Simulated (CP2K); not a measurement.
# SOF2 (thionyl fluoride): HF/3-21G

Aim: the vertical ionisation energy of SOF2 (thionyl fluoride) at HF/3-21G, from 2 runs. 

The calculation is run with CP2K 2026.2.

5 further runs of the same task are left out: 2 that didn't finish, 3 set aside as unsound or not needed.

**What is known from experiment.**

Rotational spectroscopy of the gas gives, in the A-reduction, $A = 8614.8$ MHz, $B = 8356.95$ MHz and $C = 4952.94$ MHz, as compiled in a reference work [4]. These constants include vibrational averaging, which usually leaves them a few tenths of a percent below those of the static equilibrium structure. That difference far exceeds the last digits quoted, so a calculation without vibrational corrections should not be judged by them.

The molecule is pyramidal, with sulfur at the apex. Compiled bond lengths are $141.2$ pm for S–O [1] and $1.585 \pm 0.005$ Å for S–F [2]. The F–S–O angle is $106.8^\circ$ [1] and the F–S–F angle $92.8 \pm 1^\circ$ [2]. A rigid molecule built from these four values, with the most abundant isotopes, reproduces the three rotational constants to roughly $0.1\,\%$. This shows that the figures are mutually consistent, but not that they are independent.

The total dipole moment is $1.63$ D, also a compiled value [3]. By symmetry it lies in the mirror plane that contains the S–O bond.

The F 1s binding energy depends most on an outside calibration. Gas-phase photoelectron spectroscopy with Mg K$\alpha$ radiation puts it at $693.6$ eV, on a scale where F 1s of CHF$_3$ lies at $694.4$ eV [5]. Any revision of that reference moves the value equally. A Hartree–Fock orbital energy omits the relaxation around the core hole and so overestimates the binding energy.

Sources

[1] a printed reference work, on bond angles and electron pair repulsion in molecules
[2] a printed reference work, on bond lengths and angles of inorganic molecules
[3] a printed reference work, on dielectric and dipole properties of inorganic substances
[4] a printed reference work, on rotational and centrifugal distortion constants of asymmetric rotors
[5] a printed reference work, on fluorine core-level binding energies from photoelectron spectroscopy

This is context; the session makes no direct comparison.

### 1 The system as given

SOF2: 4 atoms, total charge 0, spin state singlet. As SMILES, `O=S(F)F`. The shape is that of a PBE0-D4/def2-TZVP optimisation.

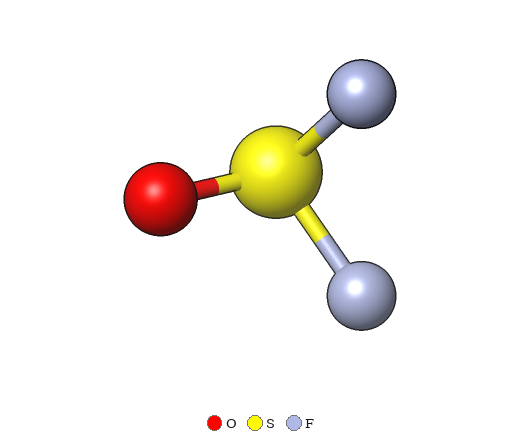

Viewed from a chosen angle; oxygen red, sulfur yellow, fluorine light blue.

### 2 A single-point energy at HF/3-21G

The input, mol.inp:

```
&GLOBAL
  PROJECT mol
  RUN_TYPE ENERGY
  PRINT_LEVEL MEDIUM
&END GLOBAL

&FORCE_EVAL
  METHOD Quickstep
  &DFT
    BASIS_SET_FILE_NAME ./3_21g.basis
    POTENTIAL_FILE_NAME POTENTIAL
    &QS
      METHOD GAPW
      EPS_DEFAULT 1.0E-10
    &END QS
    &MGRID
      CUTOFF 280
      REL_CUTOFF 50
      NGRIDS 4
    &END MGRID
    &POISSON
      PERIODIC NONE
      POISSON_SOLVER MULTIPOLE
    &END POISSON
    &SCF
      SCF_GUESS ATOMIC
      EPS_SCF 1.0E-07
      MAX_SCF 150
      ADDED_MOS 5
      &DIAGONALIZATION
        ALGORITHM STANDARD
      &END DIAGONALIZATION
      &MIXING
        METHOD DIRECT_P_MIXING
        ALPHA 0.4
      &END MIXING
    &END SCF
    &XC
      &XC_FUNCTIONAL NONE
      &END XC_FUNCTIONAL
      &HF
        FRACTION 1
        &SCREENING
          EPS_SCHWARZ 1.0E-10
        &END SCREENING
        &MEMORY
          MAX_MEMORY 1050
        &END MEMORY
      &END HF
    &END XC
    &PRINT
      &MOMENTS
        PERIODIC F
        REFERENCE COM
        MAX_MOMENT 1
      &END MOMENTS
      &MO ON
        ENERGIES T
        OCCUPATION_NUMBERS T
        NDIGITS 6
        &EACH
          QS_SCF 0
        &END EACH
        ADD_LAST NUMERIC
      &END MO
      &LOWDIN ON
      &END LOWDIN
      &HIRSHFELD OFF
      &END HIRSHFELD
    &END PRINT
  &END DFT
  &SUBSYS
    &CELL
      ABC 9.1 8.2 9.3
      PERIODIC NONE
    &END CELL
    &COORD
      UNIT bohr
      O      1.7619806     0.1258558    -1.9233632
      S     -0.2859156    -0.8054013    -0.4643057
      F     -2.1248081     1.5197177     0.0007559
      F      0.6487430    -0.8401722     2.3869131
    &END COORD
    &TOPOLOGY
      &CENTER_COORDINATES
      &END CENTER_COORDINATES
    &END TOPOLOGY
    &KIND O
      BASIS_SET 3-21G
      POTENTIAL ALL
      LEBEDEV_GRID 194
      RADIAL_GRID 100
    &END KIND
    &KIND S
      BASIS_SET 3-21G
      POTENTIAL ALL
      LEBEDEV_GRID 194
      RADIAL_GRID 100
    &END KIND
    &KIND F
      BASIS_SET 3-21G
      POTENTIAL ALL
      LEBEDEV_GRID 194
      RADIAL_GRID 100
    &END KIND
  &END SUBSYS
&END FORCE_EVAL
```

On the command line:

```
OMP_NUM_THREADS=1 cp2k.psmp mol.inp > mol.out
```

Log, cut to the lines that bear on the results:

```text
CP2K| version string:                                       CP2K version 2026.2
[...]
 GLOBAL| Method name                                                        CP2K
[...]
 GLOBAL| Run type                                                         ENERGY
[...]
 DFT| Spin restricted Kohn-Sham (RKS) calculation                            RKS
 DFT| Multiplicity                                                             1
[...]
 DFT| Charge                                                                   0
[...]
 QS| Method:                                                                GAPW
[...]
 QS| Density cutoff [a.u.]:                                                140.0
[...]
 QS| Relative density cutoff [a.u.]:                                        25.0
[...]
                             - Atoms:                                          4
[...]
                             - Spherical basis functions:                     40
[...]
 Number of electrons:                                                         42
[...]
     1 P_Mix/Diag. 0.40E+00    0.6     0.35077640      -668.4781699341 -6.68E+02
[...]
    19 DIIS/Diag.  0.16E-06    0.2     0.00000004      -667.6370113175 -3.41E-13
  *** SCF run converged in    19 steps ***
[...]
  Overlap energy of the core charge distribution:               0.00000183903952
  Self energy of the core charge distribution:               -453.98039172630496
  Core Hamiltonian energy:                                   -240.71851344191293
  Hartree energy:                                              69.18332586999219
  Exchange-correlation energy:                                  0.00000000000000
  Hartree-Fock Exchange energy:                               -53.48156152462233
[...]
                     Mulliken Population Analysis
 #  Atom  Element  Kind  Atomic population                           Net charge
       1     O        1          8.780638                             -0.780638
       2     S        2         14.284203                              1.715797
       3     F        3          9.467368                             -0.467368
       4     F        3          9.467791                             -0.467791
 # Total charge                             42.000000                 -0.000000
[...]
  Dipole moment [Debye]
    X= -0.1829526E+01 Y= -0.2278652E+01 Z= -0.1386757E+00  Total=      2.9255172
 ENERGY| Total FORCE_EVAL ( QS ) energy [hartree]           -667.637011317533165
[...]
```

Run time: 3.9 s. Hardware: 1 thread of Arm Neoverse V2, shared host; peak memory 0.41 GiB.

### 3 The doublet cation, same level

The input, molecule.xyz:

```xyz
4

O      0.932400     0.066600    -1.017800
S     -0.151300    -0.426200    -0.245700
F     -1.124400     0.804200     0.000400
F      0.343300    -0.444600     1.263100
```

The input, molecule.inp:

```
&GLOBAL
  PROJECT_NAME molecule
  RUN_TYPE ENERGY
  PRINT_LEVEL MEDIUM
&END GLOBAL

&FORCE_EVAL
  METHOD QUICKSTEP
  &DFT
    BASIS_SET_FILE_NAME ./3_21g.basis
    POTENTIAL_FILE_NAME POTENTIAL
    CHARGE 1
    MULTIPLICITY 2
    LSD T
    &QS
      METHOD GAPW
      EPS_DEFAULT 1.0E-10
    &END QS
    # plane-wave cutoff in Ry
    &MGRID
      CUTOFF 280
      REL_CUTOFF 50
      NGRIDS 4
    &END MGRID
    # cluster boundary conditions
    &POISSON
      PERIODIC NONE
      POISSON_SOLVER MULTIPOLE
    &END POISSON
    # SCF settings
    &SCF
      SCF_GUESS ATOMIC
      EPS_SCF 1.0E-07
      MAX_SCF 150
      ADDED_MOS 10
      &DIAGONALIZATION
        ALGORITHM STANDARD
      &END DIAGONALIZATION
      &MIXING
        METHOD DIRECT_P_MIXING
        ALPHA 0.4
      &END MIXING
    &END SCF
    &XC
      &XC_FUNCTIONAL NONE
      &END XC_FUNCTIONAL
      # exact exchange
      &HF
        FRACTION 1
        &SCREENING
          EPS_SCHWARZ 1.0E-10
          SCREEN_ON_INITIAL_P F
        &END SCREENING
        &INTERACTION_POTENTIAL
          POTENTIAL_TYPE COULOMB
        &END INTERACTION_POTENTIAL
        &MEMORY
          MAX_MEMORY 1050
        &END MEMORY
      &END HF
    &END XC
    # extra output
    &PRINT
      &MOMENTS
        PERIODIC F
        REFERENCE COM
        MAX_MOMENT 1
      &END MOMENTS
      &MO ON
        ENERGIES T
        OCCUPATION_NUMBERS T
        NDIGITS 6
        &EACH
          QS_SCF 0
        &END EACH
        ADD_LAST NUMERIC
      &END MO
      &LOWDIN ON
      &END LOWDIN
      &HIRSHFELD OFF
      &END HIRSHFELD
      &MO_MOLDEN ON
        NDIGITS 8
      &END MO_MOLDEN
    &END PRINT
  &END DFT
  &SUBSYS
    &CELL
      ABC [angstrom] 9.1 8.2 9.3
      PERIODIC NONE
    &END CELL
    &TOPOLOGY
      COORD_FILE_NAME molecule.xyz
      COORD_FILE_FORMAT XYZ
      &CENTER_COORDINATES
      &END CENTER_COORDINATES
    &END TOPOLOGY
    &KIND O
      BASIS_SET 3-21G
      POTENTIAL ALL
      LEBEDEV_GRID 194
      RADIAL_GRID 100
    &END KIND
    &KIND S
      BASIS_SET 3-21G
      POTENTIAL ALL
      LEBEDEV_GRID 194
      RADIAL_GRID 100
    &END KIND
    &KIND F
      BASIS_SET 3-21G
      POTENTIAL ALL
      LEBEDEV_GRID 194
      RADIAL_GRID 100
    &END KIND
  &END SUBSYS
&END FORCE_EVAL
```

On the command line:

```
OMP_NUM_THREADS=1 cp2k.psmp -i molecule.inp > molecule.out 2>&1
```

Log, cut to the lines that bear on the results:

```text
CP2K| version string:                                       CP2K version 2026.2
[...]
 GLOBAL| Method name                                                        CP2K
[...]
 GLOBAL| Run type                                                         ENERGY
[...]
 DFT| Spin unrestricted (spin-polarized) Kohn-Sham calculation               UKS
 DFT| Multiplicity                                                             2
[...]
 DFT| Charge                                                                   1
[...]
 QS| Method:                                                                GAPW
[...]
 QS| Density cutoff [a.u.]:                                                140.0
[...]
 QS| Relative density cutoff [a.u.]:                                        25.0
[...]
                             - Atoms:                                          4
[...]
                             - Spherical basis functions:                     40
[...]
 Number of electrons:                                                         21
[...]
     1 P_Mix/Diag. 0.40E+00    0.6     0.19904507      -658.4767732154 -6.58E+02
[...]
    40 DIIS/Diag.  0.31E-06    0.2     0.00000005      -667.2343979326 -2.27E-13
  *** SCF run converged in    40 steps ***
[...]
  Overlap energy of the core charge distribution:               0.00000183903925
  Self energy of the core charge distribution:               -453.98039172630496
  Core Hamiltonian energy:                                   -241.47689770719018
  Hartree energy:                                              69.86297499029162
  Exchange-correlation energy:                                  0.00000000000000
  Hartree-Fock Exchange energy:                               -53.04926553868401
[...]
  Ideal and single determinant S**2 :                    0.750000       0.773003
[...]
                     Mulliken Population Analysis
 #  Atom  Element  Kind  Atomic population (alpha,beta) Net charge  Spin moment
       1     O        1         4.617078     3.683947    -0.301025     0.933131
       2     S        2         6.982210     7.092472     1.925318    -0.110263
       3     F        3         4.700139     4.611914    -0.312053     0.088225
       4     F        3         4.700573     4.611667    -0.312240     0.088907
 # Total charge and spin       21.000000    20.000000     1.000000     1.000000
[...]
 ENERGY| Total FORCE_EVAL ( QS ) energy [hartree]           -667.234397932567276
[...]
```

It took 9.3 s on 1 thread of Arm Neoverse V2, shared host; peak memory 0.43 GiB.

### 4 Summary of results

At HF/3-21G:

```
                                          quantity          value
                        singlet SOF2: total energy  -667.63701 Eh
                       singlet SOF2: dipole moment         2.93 D
                         singlet SOF2: HOMO energy      -13.05 eV
                         singlet SOF2: LUMO energy        3.29 eV
                       singlet SOF2: HOMO–LUMO gap       16.34 eV
                      doublet cation: total energy  -667.23440 Eh
doublet cation: HOMO energy (highest over α and β)      -23.24 eV
 doublet cation: LUMO energy (lowest over α and β)       -9.00 eV
                              doublet cation: ⟨S²⟩          0.773
vertical ionisation energy (to the doublet cation)      10.956 eV
```

The vertical ionisation energy comes to 10.96 eV (1057 kJ/mol). The negative HOMO energy of the first species, 13.05 eV, lies 2.09 eV above that difference.
